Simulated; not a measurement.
# One shape, several levels: doublet C2H6O2S+

We compute a comparison of 6 runs (U-r2SCAN/6-31G*, UB2PLYP/6-31G*, UB3LYP/6-31G*, UCAM-B3LYP/6-31G*, UHSE06/6-31G*) of doublet C2H6O2S+. 

The calculation is run with an electronic-structure code.

68 further runs of the same task are left out: 1 that didn't finish, 67 set aside as unsound or not needed.

**What is known from experiment.**

The geometry of gaseous dimethyl sulfone, CH₃SO₂CH₃, is given in a reference work from two techniques, gas electron diffraction (ra structure) and microwave spectroscopy (r0 structure). The S=O bond length is 1.435 ± 0.003 Å by diffraction and 1.431 ± 0.007 Å by microwave spectroscopy [1]. For the S–C bond the corresponding values are 1.771 ± 0.004 Å and 1.777 ± 0.010 Å [1]. The C–S–C angle is 102.6 ± 0.9° in the ra structure and 103.3 ± 0.5° in the r0 structure, while the O=S=O angle is 119.7 ± 1.1° and 121.0 ± 0.7°, respectively [1]. In all four cases the two results agree within their combined uncertainties. They are nevertheless different quantities: ra is an average over the thermal vibrations of the molecule, whereas r0 is fitted to rotational constants of the vibrational ground state, here with an assumed geometry of the methyl groups, so small differences between them are expected even without experimental error. Diffraction also gives a C–H length of 1.114 ± 0.003 Å and an S–C–H angle of 108.5 ± 0.8° [1]. Vibrational averaging, mainly through the anharmonicity of the C–H stretch, makes this C–H length longer than the equilibrium distance of a static calculation by roughly 0.02 Å, several times the quoted uncertainty.

The standard enthalpy of formation of the gas from the elements is listed in two reference works, as −371.1 kJ/mol [2] and −372.8 kJ/mol [3]. The two entries differ by 1.7 kJ/mol, and as compiled values they are better suited to a general check of a computed formation enthalpy than to a fine test. The total electric dipole moment of the gaseous molecule is 4.49 D, also a reference-work value [4].

Sources

[1] a printed reference work, on gas-phase molecular structures of small organic molecules
[2] a printed reference work, on thermodynamic data of sulfur compounds
[3] a printed reference work, on standard thermodynamic properties of inorganic substances
[4] a printed reference work, on electric dipole moments of carbon-containing molecules

This is context; the session makes no direct comparison.

**1. The system as given**

C2H6O2S+: 11 atoms, total charge +1, spin state doublet. As SMILES of the parent species, `CS(C)(=O)=O`. The coordinates come from a PBE0-D4/def2-TZVP relaxation. That shape belongs to the parent species and isn't relaxed for this state.

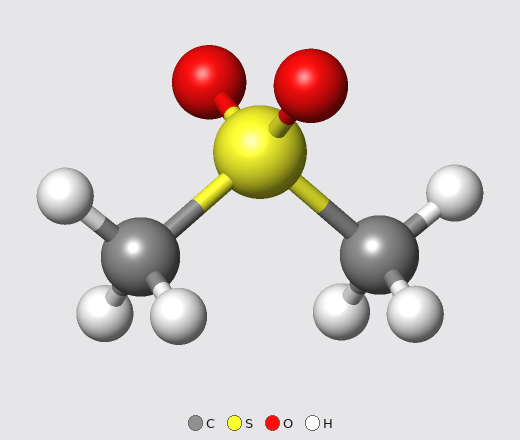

The structure, seen from a chosen angle (carbon grey, sulfur yellow, oxygen red, hydrogen white).

**2. A single-point energy at U-r2SCAN/6-31G(d) (spherical functions) (run 1)**

The input, molecule.yaml:

```yaml
crystal:
  periodic: [false, false, false]
  atoms:
    - symbol: C
      position_ang: [-1.395080, 0.218240, 0.226770]
    - symbol: S
      position_ang: [0.130930, 0.378630, -0.657560]
    - symbol: C
      position_ang: [1.285050, -0.536410, 0.325900]
    - symbol: O
      position_ang: [-0.013600, -0.299900, -1.915670]
    - symbol: O
      position_ang: [0.519040, 1.761480, -0.622830]
    - symbol: H
      position_ang: [-1.292500, 0.658370, 1.217690]
    - symbol: H
      position_ang: [-1.678920, -0.831870, 0.280330]
    - symbol: H
      position_ang: [-2.130180, 0.774970, -0.355220]
    - symbol: H
      position_ang: [1.361640, -0.086370, 1.314720]
    - symbol: H
      position_ang: [2.239660, -0.458440, -0.195310]
    - symbol: H
      position_ang: [0.973950, -1.578680, 0.381180]
basis:
  gaussian: {orbitals: 6-31G_st_-spherical.json}
total_charge: 1
magnetization: {spin_polarized: true, initial_magnetization: 1}
hamiltonian: {xc: r2scan}
accuracy: high
output: {orbitals: {seedname: orbitals}}
```

The basis set 6-31G* is read from a file made from the Basis Set Exchange's data (not shown).

On the command line:

```console
dft run molecule.yaml --threads 1 --pin off --max-ram 3480MiB --events-out events.jsonl --progress --plain --runs-dir runs
```

Standard output:

```text
Warning: RAYON_NUM_THREADS=1 ignored (pool sized by the plan → 1); use --threads N
Functional definition: r2SCAN
  name "r2SCAN"
  parameter k0 = 0.174
  parameter k1 = 0.065
  parameter a1 = 4.9479
  exchange = r2scan_x(k0 = k0, k1 = k1, a1 = a1)
  correlation = r2scan_c
2058 factors; integrals over basis functions are off by at most 4.0e-9 eV
mean field evaluation 1: about -17071.4884 eV, gradient 5.9e1 eV
mean field evaluation 2: about -17045.5046 eV, gradient 1.0e2 eV
mean field evaluation 4: about -17084.6792 eV, gradient 5.6e0 eV
mean field evaluation 8: about -17084.8174 eV, gradient 5.5e-1 eV
mean field evaluation 16: about -17084.8016 eV, gradient 8.5e-4 eV
mean field evaluation 32: about -17084.8016 eV, gradient 7.4e-8 eV
mean field -17084.80159721 eV, -627.8548782031 hartree, gradient 7.4e-8 eV, S^2 0.754917; 5 other end points of the search recorded, 0 dependent functions left out
reference -17084.80159825 eV, -627.8548782414 hartree; 25, 24 occupied and 61, 62 virtual orbitals, 2058 factors
Total energy: -17084.80159825 eV, -627.8548782414 hartree
```

Wall time 57 s (1 thread of Arm Neoverse V2, shared host); peak memory 0.47 GiB.

**3. The energy at UB2PLYP/6-31G(d) (spherical functions) (run 2)**

The input, run.yaml:

```yaml
crystal:
  periodic: [false, false, false]
  atoms:
    - symbol: C
      position_ang: [-1.395080, 0.218240, 0.226770]
    - symbol: S
      position_ang: [0.130930, 0.378630, -0.657560]
    - symbol: C
      position_ang: [1.285050, -0.536410, 0.325900]
    - symbol: O
      position_ang: [-0.013600, -0.299900, -1.915670]
    - symbol: O
      position_ang: [0.519040, 1.761480, -0.622830]
    - symbol: H
      position_ang: [-1.292500, 0.658370, 1.217690]
    - symbol: H
      position_ang: [-1.678920, -0.831870, 0.280330]
    - symbol: H
      position_ang: [-2.130180, 0.774970, -0.355220]
    - symbol: H
      position_ang: [1.361640, -0.086370, 1.314720]
    - symbol: H
      position_ang: [2.239660, -0.458440, -0.195310]
    - symbol: H
      position_ang: [0.973950, -1.578680, 0.381180]
basis:
  gaussian:
    orbitals: 6-31G_st_-spherical.json
total_charge: 1
magnetization:
  spin_polarized: true
  initial_magnetization: 1
correlation:
  frozen_orbitals: {C: 1, H: 0, O: 1, S: 5}
accuracy: high
output: {orbitals: {seedname: orbitals}}
hamiltonian:
  xc: {name: B2PLYP}
```

The basis set 6-31G* is read from a file made from the Basis Set Exchange's data (not shown).

On the command line:

```console
dft run run.yaml --threads 1 --pin off --max-ram 3480MiB --events-out events.jsonl --progress --plain --runs-dir runs
```

Standard output (excerpt; [...] marks lines left out):

```text
Warning: RAYON_NUM_THREADS=1 ignored (pool sized by the plan → 1); use --threads N
Functional definition: B2PLYP
  name "B2PLYP"
[...]
2058 factors; integrals over basis functions are off by at most 4.0e-9 eV
[...]
mean field -17071.35070877 eV, -627.3605671702 hartree, gradient 2.9e-8 eV, S^2 0.764331; 4 other end points of the search recorded, 0 dependent functions left out
9 core orbitals not correlated: weight in the atoms' cores, before any rotation towards them, 1.000 or more for the frozen orbitals, at most 0.000 for the correlated occupied ones
reference -17071.35073061 eV, -627.3605679727 hartree; 16, 15 occupied and 61, 62 virtual orbitals, 2058 factors
second order -24.39749430 eV of doubles, -0.00000000 eV of singles
Total energy: -17077.93805407 eV, -627.6026476448 hartree
```

Wall time 55 s (1 thread of Arm Neoverse V2, shared host); peak memory 0.46 GiB.

Runs 3 to 5 aren't shown in full; the table further down has their settings and results.

**4. A single-point energy at UB3LYP/6-31G(d) (Cartesian functions) (run 6)**

The input, in.yaml:

```yaml
crystal:
  periodic: [false, false, false]
  atoms:
    - {symbol: C, position_ang: [-1.395080, 0.218240, 0.226770]}
    - {symbol: S, position_ang: [0.130930, 0.378630, -0.657560]}
    - {symbol: C, position_ang: [1.285050, -0.536410, 0.325900]}
    - {symbol: O, position_ang: [-0.013600, -0.299900, -1.915670]}
    - {symbol: O, position_ang: [0.519040, 1.761480, -0.622830]}
    - {symbol: H, position_ang: [-1.292500, 0.658370, 1.217690]}
    - {symbol: H, position_ang: [-1.678920, -0.831870, 0.280330]}
    - {symbol: H, position_ang: [-2.130180, 0.774970, -0.355220]}
    - {symbol: H, position_ang: [1.361640, -0.086370, 1.314720]}
    - {symbol: H, position_ang: [2.239660, -0.458440, -0.195310]}
    - {symbol: H, position_ang: [0.973950, -1.578680, 0.381180]}
basis:
  gaussian: {orbitals: "6-31G*"}
total_charge: 1
accuracy: high
magnetization: {spin_polarized: true, initial_magnetization: 1}
output: {orbitals: {seedname: orbitals}}
hamiltonian: {xc: {name: B3LYP}}
```

On the command line:

```console
dft run in.yaml --threads 1 --pin off --max-ram 3480MiB --events-out events.jsonl --progress --plain --runs-dir runs
```

Standard output:

```text
Warning: RAYON_NUM_THREADS=1 ignored (pool sized by the plan → 1); use --threads N
Functional definition: B3LYP
  name "B3LYP"
  parameter a0 = 0.2
  parameter ax = 0.72
  parameter ac = 0.81
  exchange = (1 - a0 - ax)*slater_x + ax*b88_x + a0*exact_x
  correlation = (1 - ac)*vwn_rpa_c + ac*lyp_c
2083 factors; integrals over basis functions are off by at most 3.5e-9 eV
mean field evaluation 1: about -17075.4460 eV, gradient 6.1e1 eV
mean field evaluation 2: about -17058.8726 eV, gradient 9.1e1 eV
mean field evaluation 4: about -17088.7694 eV, gradient 4.1e0 eV
mean field evaluation 8: about -17088.8452 eV, gradient 3.1e-1 eV
mean field evaluation 16: about -17089.0793 eV, gradient 1.0e-3 eV
mean field evaluation 32: about -17089.0793 eV, gradient 2.0e-6 eV
mean field -17089.07934742 eV, -628.0120826237 hartree, gradient 5.4e-8 eV, S^2 0.754970; 4 other end points of the search recorded, 0 dependent functions left out
reference -17089.07938141 eV, -628.0120838728 hartree; 25, 24 occupied and 66, 67 virtual orbitals, 2083 factors
Total energy: -17089.07938141 eV, -628.0120838728 hartree
```

Wall time 27 s (1 thread of Arm Neoverse V2, shared host); peak memory 0.48 GiB.

**5. All runs side by side**

| run | level | frozen core orbitals | Cartesian functions | energy (Eh) | HOMO energy (eV) | LUMO energy (eV) | ⟨S²⟩ | wall time |
| --- | --- | --- | --- | --- | --- | --- | --- | --- |
| 1 | U-r2SCAN/6-31G* (spherical functions) | – | no | -627.854878 | -14.32 | -13.55 | 0.755 | 57 s |
| 2 | UB2PLYP/6-31G* (spherical functions) | 9 | no | -627.602648 | -16.20 | -11.23 | 0.764 | 55 s |
| 3 | UB3LYP/6-31G* (spherical functions) | – | no | -628.005528 | -14.98 | -12.98 | 0.755 | 28 s |
| 4 | UCAM-B3LYP/6-31G* (spherical functions) | – | no | -627.892810 | -16.39 | -11.76 | 0.757 | 40 s |
| 5 | UHSE06/6-31G* (spherical functions) | – | no | -627.583381 | -14.79 | -13.20 | 0.756 | 30 s |
| 6 | UB3LYP/6-31G* (Cartesian functions) | – | yes | -628.012084 | -14.99 | -12.99 | 0.755 | 27 s |

**6. Outcome**

```
                                 quantity          value
                      run 6: total energy  -628.01208 Eh
run 6: HOMO energy (highest over α and β)      -14.99 eV
 run 6: LUMO energy (lowest over α and β)      -12.99 eV
                              run 6: ⟨S²⟩          0.755
```

Totals of different functionals can't be ranked against each other. All runs together took 3.9 min, the longest 57 s.
